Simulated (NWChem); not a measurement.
# One shape, several levels: doublet [C2H2O2]−

Wanted: a comparison of 4 runs (UHF/STO-3G, UHF/3-21G, UB3LYP/aug-cc-pVDZ, UM06-2X/aug-cc-pVDZ) of doublet [C2H2O2]−. 

The results are computed with NWChem 7.3.0.

3 further runs of the same task are left out: 3 set aside as unsound or not needed.

**Experimental background.**

The structural and thermochemical values given here for gaseous glyoxal are compiled in reference works.

Electron diffraction combined with ultraviolet spectroscopic data gives $r_g$ bond lengths of $1.526 \pm 0.003$ Å for C–C, $1.212 \pm 0.002$ Å for C=O and $1.132 \pm 0.008$ Å for C–H [1]. The accompanying angles are $121.2 \pm 0.2^\circ$ for C–C=O and $112.2 \pm 1.7^\circ$ for H–C–C [1].

Ultraviolet spectroscopy gives a C–H length $r_0$ of $1.109 \pm 0.008$ Å in the ground state $X\,^1A_g$ and $1.115 \pm 0.01$ Å in the excited state $A\,^1A_u$ [1]. The two states thus agree within their uncertainties. The ground-state $r_0$ is 0.023 Å shorter than $r_g$, and the different definitions probably account for much of this: $r_g$ is a thermal average of the internuclear distance, whereas $r_0$ is an effective length derived from ground-state rotational constants. Anharmonic stretching makes the C–H $r_g$ longer than the equilibrium distance by roughly 0.02 Å.

The standard enthalpy of formation of the gas from the elements is $-212$ kJ/mol [2]. A comparison with electronic energies requires thermal terms and the zero-point energy, which is roughly 90 kJ/mol for the molecule and is partly offset by that of the elements.

Sources

[1] a printed reference work, on structures of free polyatomic molecules
[2] a printed reference work, on standard thermodynamic properties of inorganic and organic substances

This is context; the session makes no direct comparison.

### Step 1. The system as given

The species is [C2H2O2]− (6 atoms), meant as a doublet with charge -1. As SMILES of the parent species, `O=CC=O`. Geometry: relaxed at PBE0-D4/def2-TZVP. That shape belongs to the parent species and isn't relaxed for this state.

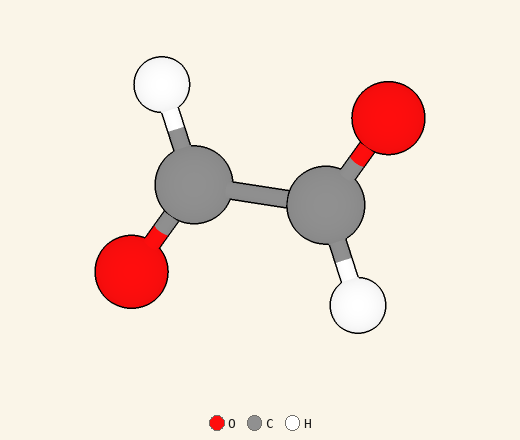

The structure, seen from a chosen angle (oxygen red, carbon grey, hydrogen white).

### Step 2. A single-point energy at UHF/STO-3G (run 1)

run.py reads:

```python
from ase import Atoms
from ase.calculators.nwchem import NWChem

mol = Atoms(['O', 'C', 'C', 'O', 'H', 'H'], positions=[
    [1.138970, -0.294510, -1.255700],
    [0.523200, 0.330160, -0.440590],
    [-0.523400, -0.330110, 0.440390],
    [-1.136970, 0.293940, 1.257630],
    [0.661710, 1.415330, -0.264310],
    [-0.663500, -1.414820, 0.262570],
])

calc = NWChem(
    label='c2h2o2',
    theory='scf',
    memory='2200 mb',
    basis='STO-3G',
    basispar='spherical bse',
    charge=-1,
    scf={'nopen': '1', 'uhf': None, 'thresh': '1e-08', 'maxiter': '80'},
    task='energy',
)
mol.calc = calc

print(f"energy = {mol.get_potential_energy():.6f} eV")
```

On the command line:

```
$ export ASE_NWCHEM_COMMAND="nwchem PREFIX.nwi > PREFIX.nwo"
$ python run.py
```

What it wrote:

```text
energy = -6079.249462 eV
```

The calculator wrote c2h2o2.nwi:

```
title "c2h2o2"

permanent_dir c2h2o2

scratch_dir c2h2o2

start c2h2o2

geometry units angstrom nocenter noautosym noautoz
  O  1.1389700000000000e+00 -2.9450999999999999e-01 -1.2557000000000000e+00
  C  5.2320000000000000e-01 3.3016000000000001e-01 -4.4058999999999998e-01
  C  -5.2339999999999998e-01 -3.3011000000000001e-01 4.4039000000000000e-01
  O  -1.1369700000000000e+00 2.9393999999999998e-01 1.2576300000000000e+00
  H  6.6171000000000002e-01 1.4153300000000000e+00 -2.6430999999999999e-01
  H  -6.6349999999999998e-01 -1.4148200000000000e+00 2.6257000000000003e-01
end

charge -1

memory 2200 mb

basis spherical bse noprint
   * library STO-3G
end

scf
  nopen 1
  uhf
  thresh 1e-08
  maxiter 80
end

task scf energy
```

c2h2o2.nwo:

```text
Northwest Computational Chemistry Package (NWChem) 7.3.0
             --------------------------------------------------------

           Job information
           ---------------

    nwchem branch   = 7.3.0
    use scalapack   = T
    input           = c2h2o2.nwi
    prefix          = c2h2o2.
    data base       = c2h2o2/c2h2o2.db
    status          = startup
    nproc           =        1

           Memory information
           ------------------

    heap     =     72089594 doubles =      550.0 Mbytes
    stack    =     72089599 doubles =      550.0 Mbytes
    global   =    144179200 doubles =     1100.0 Mbytes (distinct from heap & stack)
    total    =    288358393 doubles =     2200.0 Mbytes
    verify   = yes
    hardfail = no

[... 38 lines left out ...]
            Nuclear Dipole moment (a.u.)
[... 83 lines left out ...]
 1-e energy   =    -529.031029
[... 7 lines left out ...]
         Quadratically convergent UHF
[... 15 lines left out ...]
       Final UHF  results
[... 3 lines left out ...]
      One electron energy =   -520.970255700274
[... 1 line left out ...]
 Nuclear repulsion energy =    102.357937182514
[... 34 lines left out ...]
          Final beta eigenvalues
[... 169 lines left out ...]
                     UHF Final Beta Molecular Orbital Analysis
[... 191 lines left out ...]
   Mulliken analysis of the spin density
   -------------------------------------

    Atom       Charge   Shell Charges
 -----------   ------   -------------------------------------------------------
    1 O    8     0.57   0.00  0.02  0.55
    2 C    6    -0.07  -0.00 -0.01 -0.06
    3 C    6    -0.07  -0.00 -0.01 -0.06
    4 O    8     0.57   0.00  0.02  0.55
    5 H    1    -0.00  -0.00
    6 H    1    -0.00  -0.00

       Multipole analysis of the density wrt the origin
       ------------------------------------------------

     L   x y z        total         alpha         beta         nuclear
     -   - - -        -----         -----         ----         -------
     0   0 0 0     -1.000000    -16.000000    -15.000000     30.000000

     1   1 0 0     -0.001372     -0.014054     -0.011903      0.024585
[... 8 lines of this table left out ...]
     2   0 0 2    -20.877692    -63.251880    -56.667516     99.041704

 Task  times  cpu:        0.9s     wall:        0.9s
 Total times  cpu:        0.9s     wall:        0.9s
```

It took 2 s on 1 thread of Intel Xeon Platinum 8488C (Sapphire Rapids), shared host; peak memory 0.099 GiB.

### Step 3. The energy at UHF/3-21G (run 2)

mol.nw reads:

```
START mol
TITLE "C2H2O2 hf"
memory 2200 mb
charge -1

GEOMETRY noautosym nocenter noautoz
  O        1.138970      -0.294510      -1.255700
  C        0.523200       0.330160      -0.440590
  C       -0.523400      -0.330110       0.440390
  O       -1.136970       0.293940       1.257630
  H        0.661710       1.415330      -0.264310
  H       -0.663500      -1.414820       0.262570
END

BASIS spherical bse
  * library 3-21G
END

SCF
  doublet
  uhf
  thresh 1e-08
  maxiter 80
  print low
END

TASK scf energy
```

On the command line:

```
$ nwchem mol.nw > mol.out
```

What it wrote:

```text
[...]
  functions       =    40
[...]
  wavefunction    = UHF
[...]
         Total SCF energy =   -225.281604461855
      One electron energy =   -519.427397643786
      Two electron energy =    191.787855999417
 Nuclear repulsion energy =    102.357937182514
                       Sz =      0.5000
                 Sz(Sz+1) =      0.7500
                      S^2 =      0.8163
[...]
```

It took 1.6 s on 1 thread of Intel Xeon Platinum 8488C (Sapphire Rapids), shared host; peak memory 0.098 GiB.

Run 3 isn't shown in full; the table further down has it.

### Step 4. The energy at UM06-2X/aug-cc-pVDZ (run 4)

c2h2o2.xyz reads:

```xyz
6
C2H2O2
O      1.138970    -0.294510    -1.255700
C      0.523200     0.330160    -0.440590
C     -0.523400    -0.330110     0.440390
O     -1.136970     0.293940     1.257630
H      0.661710     1.415330    -0.264310
H     -0.663500    -1.414820     0.262570
```

run.py reads:

```python
from ase.io import read
from ase.calculators.nwchem import NWChem

system = read('c2h2o2.xyz')

calc = NWChem(
    label='c2h2o2',
    theory='dft',
    memory='2200 mb',
    basis='aug-cc-pVDZ',
    basispar='spherical bse',
    charge=-1,
    dft={'xc': 'm06-2x', 'mult': '2', 'grid': 'fine', 'convergence': 'energy 1e-08', 'iterations': '100', 'mulliken': None},
    task='energy',
)
system.calc = calc

print(f"energy = {system.get_potential_energy():.6f} eV")
```

On the command line:

```
$ export ASE_NWCHEM_COMMAND="nwchem PREFIX.nwi > PREFIX.nwo"
$ python run.py
```

What it wrote:

```text
energy = -6198.614442 eV
```

The calculator wrote c2h2o2.nwi:

```
title "c2h2o2"

permanent_dir c2h2o2

scratch_dir c2h2o2

start c2h2o2

geometry units angstrom nocenter noautosym noautoz
  O  1.1389700000000000e+00 -2.9450999999999999e-01 -1.2557000000000000e+00
  C  5.2320000000000000e-01 3.3016000000000001e-01 -4.4058999999999998e-01
  C  -5.2339999999999998e-01 -3.3011000000000001e-01 4.4039000000000000e-01
  O  -1.1369700000000000e+00 2.9393999999999998e-01 1.2576300000000000e+00
  H  6.6171000000000002e-01 1.4153300000000000e+00 -2.6430999999999999e-01
  H  -6.6349999999999998e-01 -1.4148200000000000e+00 2.6257000000000003e-01
end

charge -1

memory 2200 mb

basis spherical bse noprint
   * library aug-cc-pVDZ
end

dft
  xc m06-2x
  mult 2
  grid fine
  convergence energy 1e-08
  iterations 100
  mulliken
end

task dft energy
```

c2h2o2.nwo:

```text
Northwest Computational Chemistry Package (NWChem) 7.3.0
             --------------------------------------------------------

           Job information
           ---------------

    nwchem branch   = 7.3.0
    use scalapack   = T
    input           = c2h2o2.nwi
    prefix          = c2h2o2.
    data base       = c2h2o2/c2h2o2.db
    status          = startup
    nproc           =        1

           Memory information
           ------------------

    heap     =     72089594 doubles =      550.0 Mbytes
    stack    =     72089599 doubles =      550.0 Mbytes
    global   =    144179200 doubles =     1100.0 Mbytes (distinct from heap & stack)
    total    =    288358393 doubles =     2200.0 Mbytes
    verify   = yes
    hardfail = no

[... 101 lines left out ...]
  convergence criterion.
[... 17 lines left out ...]
          Convergence on gradient requested:  5.00D-04
[... 24 lines left out ...]
          Convergence aids based upon iterative change in
[... 30 lines left out ...]
 1-e energy   =    -527.562851
[... 55 lines left out ...]
         Total DFT energy =     -227.794881036716
[... 2 lines left out ...]
    Exchange-Corr. energy =      -28.911883471043
[... 779 lines left out ...]
                     DFT Final Beta Molecular Orbital Analysis
[... 876 lines left out ...]
 center of mass
 --------------
 x =   0.00090522 y =  -0.00026073 z =   0.00087038

 moments of inertia (a.u.)
 ------------------
         231.178081521003          16.693423845340         184.377534435541
          16.693423845340         372.099395888246         -27.091757582620
         184.377534435541         -27.091757582620         208.209158558807

     Multipole analysis of the density
     ---------------------------------

     L   x y z        total         alpha         beta         nuclear
     -   - - -        -----         -----         ----         -------
     0   0 0 0     -1.000000    -16.000000    -15.000000     30.000000

     1   1 0 0     -0.001506     -0.013138     -0.012954      0.024585
[... 8 lines of this table left out ...]
     2   0 0 2    -26.603328    -65.155411    -60.489621     99.041704

 Task  times  cpu:       45.0s     wall:       45.0s
 Total times  cpu:       45.0s     wall:       45.0s
```

Run time: 46 s. Hardware: 1 thread of Intel Xeon Platinum 8488C (Sapphire Rapids), shared host; peak memory 0.11 GiB.

### Step 5. The series

| run | level | iteration cap | module | energy (Eh) | HOMO energy (eV) | LUMO energy (eV) | ⟨S²⟩ | wall time |
| --- | --- | --- | --- | --- | --- | --- | --- | --- |
| 1 | UHF/STO-3G | 80 | scf | -223.408299 | 4.19 | 16.97 | 0.885 | 2 s |
| 2 | UHF/3-21G | 80 | scf | -225.281604 | – | – | 0.816 | 1.6 s |
| 3 | UB3LYP/aug-cc-pVDZ | 100 | dft | -227.889552 | 1.54 | 3.43 | 0.755 | 39 s |
| 4 | UM06-2X/aug-cc-pVDZ | 100 | dft | -227.794881 | 0.47 | 3.44 | 0.761 | 46 s |

### Step 6. Results

| quantity | value |
| --- | --- |
| run 4: total energy | -227.79488 Eh |
| run 4: HOMO energy (highest over α and β) | 0.47 eV |
| run 4: LUMO energy (lowest over α and β) | 3.44 eV |
| run 4: ⟨S²⟩ | 0.761 |

In words: Totals of different functionals can't be ranked against each other. In runs 1, 3, 4 the HOMO lies above zero, so the outermost electron may be held by the basis alone. In run 1 the basis is minimal, so the values are rough. Spin contamination of the reference: run 1 ⟨S²⟩ = 0.89. All runs together took 89 s, the longest 46 s.
